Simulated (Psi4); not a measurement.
# BCl3 (boron trichloride) at B3LYP/6-31G(d) (spherical functions)

Aim: the vertical ionisation energy of BCl3 (boron trichloride) at B3LYP/6-31G* (spherical functions), from 2 runs. 

Program for the calculation: Psi4 1.11.

1 further run of the same task is left out (it didn't finish).

**What is known from experiment.**

Boron trichloride is a planar, trigonal molecule (D₃h) in which three equal B–Cl σ bonds are supplemented by π donation from chlorine into the otherwise empty boron p orbital.

The bond length from gas electron diffraction is 1.742 Å [6]. An older compiled value, 1.72 ± 0.01 Å [5], is short against the modern distance of about 1.74 Å, and the diffraction value is to be preferred. Being averaged over vibration, the latter exceeds the equilibrium distance by some thousandths of an ångström, which matters at the precision quoted.

The π system and the chlorine lone pairs appear in compiled ultraviolet photoelectron data for the gas. The first ionisation, from the in-plane lone-pair orbital 1a₂′, has an adiabatic energy of 11.64 ± 0.02 eV and a vertical energy of 11.73 ± 0.01 eV [4]. For the band assigned to 1e″, the out-of-plane lone pairs, the corresponding energies are 12.19 ± 0.04 and 12.39 ± 0.02 eV [4]; this assignment is disputed, and another study gives the band to the in-plane orbital 3e′. The π-bonding orbital 1a₂″ follows at 14.22 ± 0.02 eV adiabatic and 14.42 ± 0.01 eV vertical [4]. The vertical energies are the ones to set beside a calculation that keeps the cation at the neutral geometry; the adiabatic ones call for a relaxed cation.

The strength of the bonds is reflected in the enthalpy of formation of the gas from the elements, compiled as −96.5 kcal/mol at 298 K [1, 2]. The value of −403.76 kJ/mol in another reference work [3] is the same figure in other units, so the three entries are best counted as one.

Sources

[1] a printed reference work, on thermochemical data for barium, beryllium, bismuth, boron compounds
[2] a printed reference work, on standard thermodynamic properties of inorganic and organic compounds
[3] a printed reference work, on standard thermodynamic data of inorganic and organic substances
[4] a printed reference work, on ultraviolet photoelectron ionization energies of small molecules
[5] a printed reference work, on bond lengths and angles of inorganic molecules
[6] a printed reference work, on gas-phase structures of small inorganic molecules

The runs below aren't set against these values.

### Step 1. The system as given

BCl3 has 4 atoms, charge 0, and is taken as a singlet. SMILES: `ClB(Cl)Cl`. Geometry: relaxed at PBE0-D4/def2-TZVP.

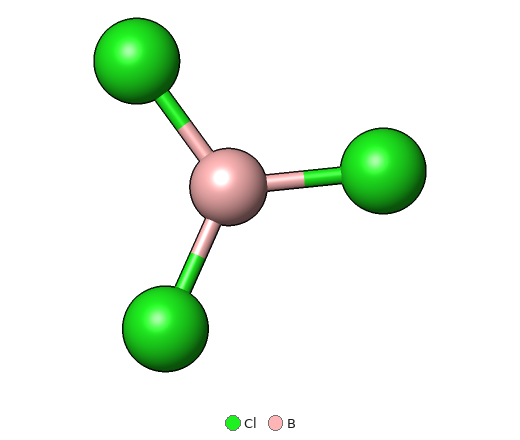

The structure, seen from a chosen angle (chlorine green, boron pink).

### Step 2. The energy at B3LYP/6-31G(d) (spherical functions)

input.json

```json
{
 "schema_name": "qcschema_input",
 "schema_version": 1,
 "molecule": {
  "schema_name": "qcschema_molecule",
  "schema_version": 2,
  "symbols": ["Cl", "B", "Cl", "Cl"],
  "geometry": [-0.48739816, 0.97593016, 3.0960139, 0.0, 0.0, -1.89e-05, 1.78014091, -2.68919366, -0.61227126, -1.29276164, 1.7132446, -2.48370484],
  "molecular_charge": 0,
  "molecular_multiplicity": 1,
  "fix_symmetry": "c1",
  "fix_com": true,
  "fix_orientation": true
 },
 "driver": "energy",
 "model": {
  "method": "b3lyp",
  "basis": "6-31G*"
 },
 "keywords": {
  "reference": "rks",
  "puream": true,
  "e_convergence": 1e-09,
  "d_convergence": 1e-08,
  "scf_type": "pk",
  "dft_radial_points": 99,
  "dft_spherical_points": 590,
  "scf_properties": ["QUADRUPOLE", "DIPOLE", "LOWDIN_CHARGES"]
 }
}
```

The run is started by

```sh
psi4 --qcschema input.json -n 1 --memory 2200MB
```

stdout:

```text
[...]
  Running in c1 symmetry.
[...]
  Nuclear repulsion =  230.173161837595160
[...]
  Multiplicity = 1
[...]
  Nalpha       = 28
  Nbeta        = 28
[...]
    Number of basis functions: 68
[...]
   @RKS iter   1: -1405.51788101351099    7.61534e-02   3.46651e-03 DIIS/ADIIS
[...]
   @RKS iter   8: -1405.55196629606530   -2.50111e-12   8.20567e-09 DIIS
[...]
    Orbital Energies [Eh]
    ---------------------
    Doubly Occupied:
       1A   -101.551451     2A   -101.551448     3A   -101.551418
       4A     -9.485974     5A     -9.485971     6A     -9.485889
       7A     -7.246592     8A     -7.246587     9A     -7.246585
      10A     -7.241238    11A     -7.241235    12A     -7.241227
      13A     -7.239200    14A     -7.239192    15A     -7.239189
      16A     -6.899462    17A     -0.902787    18A     -0.852330
      19A     -0.852325    20A     -0.534431    21A     -0.462240
      22A     -0.462238    23A     -0.415650    24A     -0.355941
      25A     -0.355939    26A     -0.349977    27A     -0.349973
      28A     -0.321699
[...]
  @RKS Final Energy: -1405.55196629606530
   => Energetics <=
    Nuclear Repulsion Energy =            230.1731618375951598
    One-Electron Energy =               -2397.7161159976308227
    Two-Electron Energy =                 833.6135804788311816
    DFT Exchange-Correlation Energy =     -71.6225926148609631
    Empirical Dispersion Energy =           0.0000000000000000
    VV10 Nonlocal Energy =                  0.0000000000000000
    Total Energy =                      -1405.5519662960653022
[...]
 Multipole Moments:
 ------------------------------------------------------------------------------------
     Multipole            Electronic (a.u.)      Nuclear  (a.u.)        Total (a.u.)
 ------------------------------------------------------------------------------------
 L = 1.  Multiply by 2.5417464519 to convert [e a0] to [Debye]
 Dipole X            :          0.0003012           -0.0003211           -0.0000199
 Dipole Y            :          0.0003524           -0.0003213            0.0000311
 Dipole Z            :         -0.0005948            0.0005481           -0.0000467
 Magnitude           :                                                    0.0000595
 L = 2.  Multiply by 1.3450342976 to convert [e a0^2] to [Debye ang]
 Quadrupole XX       :       -117.8072061           86.3207518          -31.4864542
 Quadrupole XY       :        127.6182215         -127.1196609            0.4985606
[...]
```

The result, in JSON:

```text
{
 "driver": "energy",
 "model": {
  "method": "b3lyp",
  "basis": "6-31G*"
 },
 "success": true,
 "return_result": -1405.5519662960653,
 "properties": {
  "calcinfo_nbasis": 68,
  "calcinfo_nmo": 68,
  "calcinfo_nalpha": 28,
  "calcinfo_nbeta": 28,
  "calcinfo_natom": 4,
  "nuclear_repulsion_energy": 230.17316183759516,
  "return_energy": -1405.5519662960653,
  "scf_one_electron_energy": -2397.716115997631,
  "scf_two_electron_energy": 833.6135804788312,
  "scf_xc_energy": -71.62259261486096,
  "scf_dipole_moment": [-1.994823912243593e-05, 3.111038567293889e-05, -4.665839705264574e-05],
  "scf_total_energy": -1405.5519662960653,
  "scf_iterations": 8
 }
}
```

Run time: 7.8 s. Hardware: 1 thread of Intel Xeon Platinum 8259CL at 2.50GHz (Skylake/Cascade Lake), shared host; peak memory 0.59 GiB.

### Step 3. The doublet cation: energy and forces at UB3LYP/6-31G(d) (spherical functions)

bcl3.xyz

```xyz
4
BCl3
Cl    -0.257920     0.516440     1.638340
B      0.000000     0.000000    -0.000010
Cl     0.942010    -1.423060    -0.324000
Cl    -0.684100     0.906610    -1.314320
```

job.py

```python
import psi4

psi4.set_memory('2200 MB')
psi4.set_num_threads(1)
psi4.core.set_output_file('run.log', False)

with open('bcl3.xyz') as f:
    atoms = ''.join(f.readlines()[2:])
geom = psi4.geometry('1 2\n' + atoms + 'symmetry c1\nno_reorient\nno_com')

options = {'reference': 'uks', 'puream': True, 'e_convergence': 1e-09, 'd_convergence': 1e-08, 'scf_type': 'pk', 'dft_radial_points': 99, 'dft_spherical_points': 590, 'maxiter': 100}
psi4.set_options(options)

E, wfn = psi4.gradient("b3lyp/6-31G*", molecule=geom, return_wfn=True)
psi4.oeprop(wfn, "MAYER_INDICES", "DIPOLE", "WIBERG_LOWDIN_INDICES")
print('gradient / Eh bohr^-1')
print(E.np.round(6))
print(f'energy = {wfn.energy():.10f} Eh')
```

The run is started by

```sh
python job.py
```

run.log:

```text
[...]
  Running in c1 symmetry.
[...]
  Nuclear repulsion =  230.173161754506793
[...]
  Multiplicity = 2
[...]
  Nalpha       = 28
  Nbeta        = 27
[...]
    Number of basis functions: 68
[...]
   @UKS iter   1: -1405.13497192241039    4.59063e-01   1.31768e-03 ADIIS/DIIS
[...]
   @UKS iter  10: -1405.13949766163000   -1.34150e-11   3.99352e-09 DIIS
[...]
   @S^2 Observed:                7.530853896E-01
[...]
    Orbital Energies [Eh]
    ---------------------
    Alpha Occupied:
       1A   -101.820149     2A   -101.820146     3A   -101.820117
       4A     -9.751624     5A     -9.751622     6A     -9.751541
       7A     -7.511644     8A     -7.511636     9A     -7.511634
      10A     -7.510423    11A     -7.510419    12A     -7.510417
      13A     -7.504347    14A     -7.504345    15A     -7.504337
      16A     -7.137758    17A     -1.156762    18A     -1.108532
      19A     -1.108531    20A     -0.776913    21A     -0.708255
      22A     -0.708254    23A     -0.652471    24A     -0.613340
      25A     -0.613336    26A     -0.589840    27A     -0.589838
      28A     -0.585786
    Alpha Virtual:
[...]
  @UKS Final Energy: -1405.13949766163000
   => Energetics <=
    Nuclear Repulsion Energy =            230.1731617545067934
    One-Electron Energy =               -2383.4375387900736314
    Two-Electron Energy =                 819.4428834875561733
    DFT Exchange-Correlation Energy =     -71.3180041136194376
    Empirical Dispersion Energy =           0.0000000000000000
    VV10 Nonlocal Energy =                  0.0000000000000000
    Total Energy =                      -1405.1394976616300028
[...]
  -Total Gradient:
     Atom            X                  Y                   Z
    ------   -----------------  -----------------  -----------------
       1       -0.000201620163     0.000403586360     0.001283996261
       2       -0.000003553462     0.000006158962    -0.000003748886
       3        0.000744005746    -0.001124453649    -0.000257356966
       4       -0.000536923033     0.000711897078    -0.001022682331
[...]
 Multipole Moments:
 ------------------------------------------------------------------------------------
     Multipole            Electronic (a.u.)      Nuclear  (a.u.)        Total (a.u.)
 ------------------------------------------------------------------------------------
 L = 1.  Multiply by 2.5417464519 to convert [e a0] to [Debye]
 Dipole X            :          0.0003116           -0.0003213           -0.0000097
 Dipole Y            :          0.0003278           -0.0003213            0.0000065
 Dipole Z            :         -0.0005152            0.0005480            0.0000328
 Magnitude           :                                                    0.0000348
[...]
```

Standard output:

```text
gradient / Eh bohr^-1
[[-2.020e-04  4.040e-04  1.284e-03]
 [-4.000e-06  6.000e-06 -4.000e-06]
 [ 7.440e-04 -1.124e-03 -2.570e-04]
 [-5.370e-04  7.120e-04 -1.023e-03]]
energy = -1405.1394976616 Eh
```

Wall time 20 s (1 thread of Intel Xeon Platinum 8259CL at 2.50GHz (Skylake/Cascade Lake), shared host); peak memory 0.59 GiB.

### Step 4. Summary of results

Level: B3LYP/6-31G* (spherical functions).

```
                                          quantity           value
                        singlet BCl3: total energy  -1405.55197 Eh
                       singlet BCl3: dipole moment          0.00 D
                         singlet BCl3: HOMO energy        -8.75 eV
                         singlet BCl3: LUMO energy        -1.78 eV
                       singlet BCl3: HOMO–LUMO gap         6.97 eV
                      doublet cation: total energy  -1405.13950 Eh
doublet cation: HOMO energy (highest over α and β)       -15.68 eV
 doublet cation: LUMO energy (lowest over α and β)       -13.70 eV
                              doublet cation: ⟨S²⟩           0.753
          doublet cation: largest force on an atom      0.071 eV/Å
vertical ionisation energy (to the doublet cation)       11.224 eV
```

In words: The vertical ionisation energy comes to 11.22 eV (259 kcal/mol). The negative HOMO energy of the first species, 8.75 eV, lies 2.47 eV below that difference.
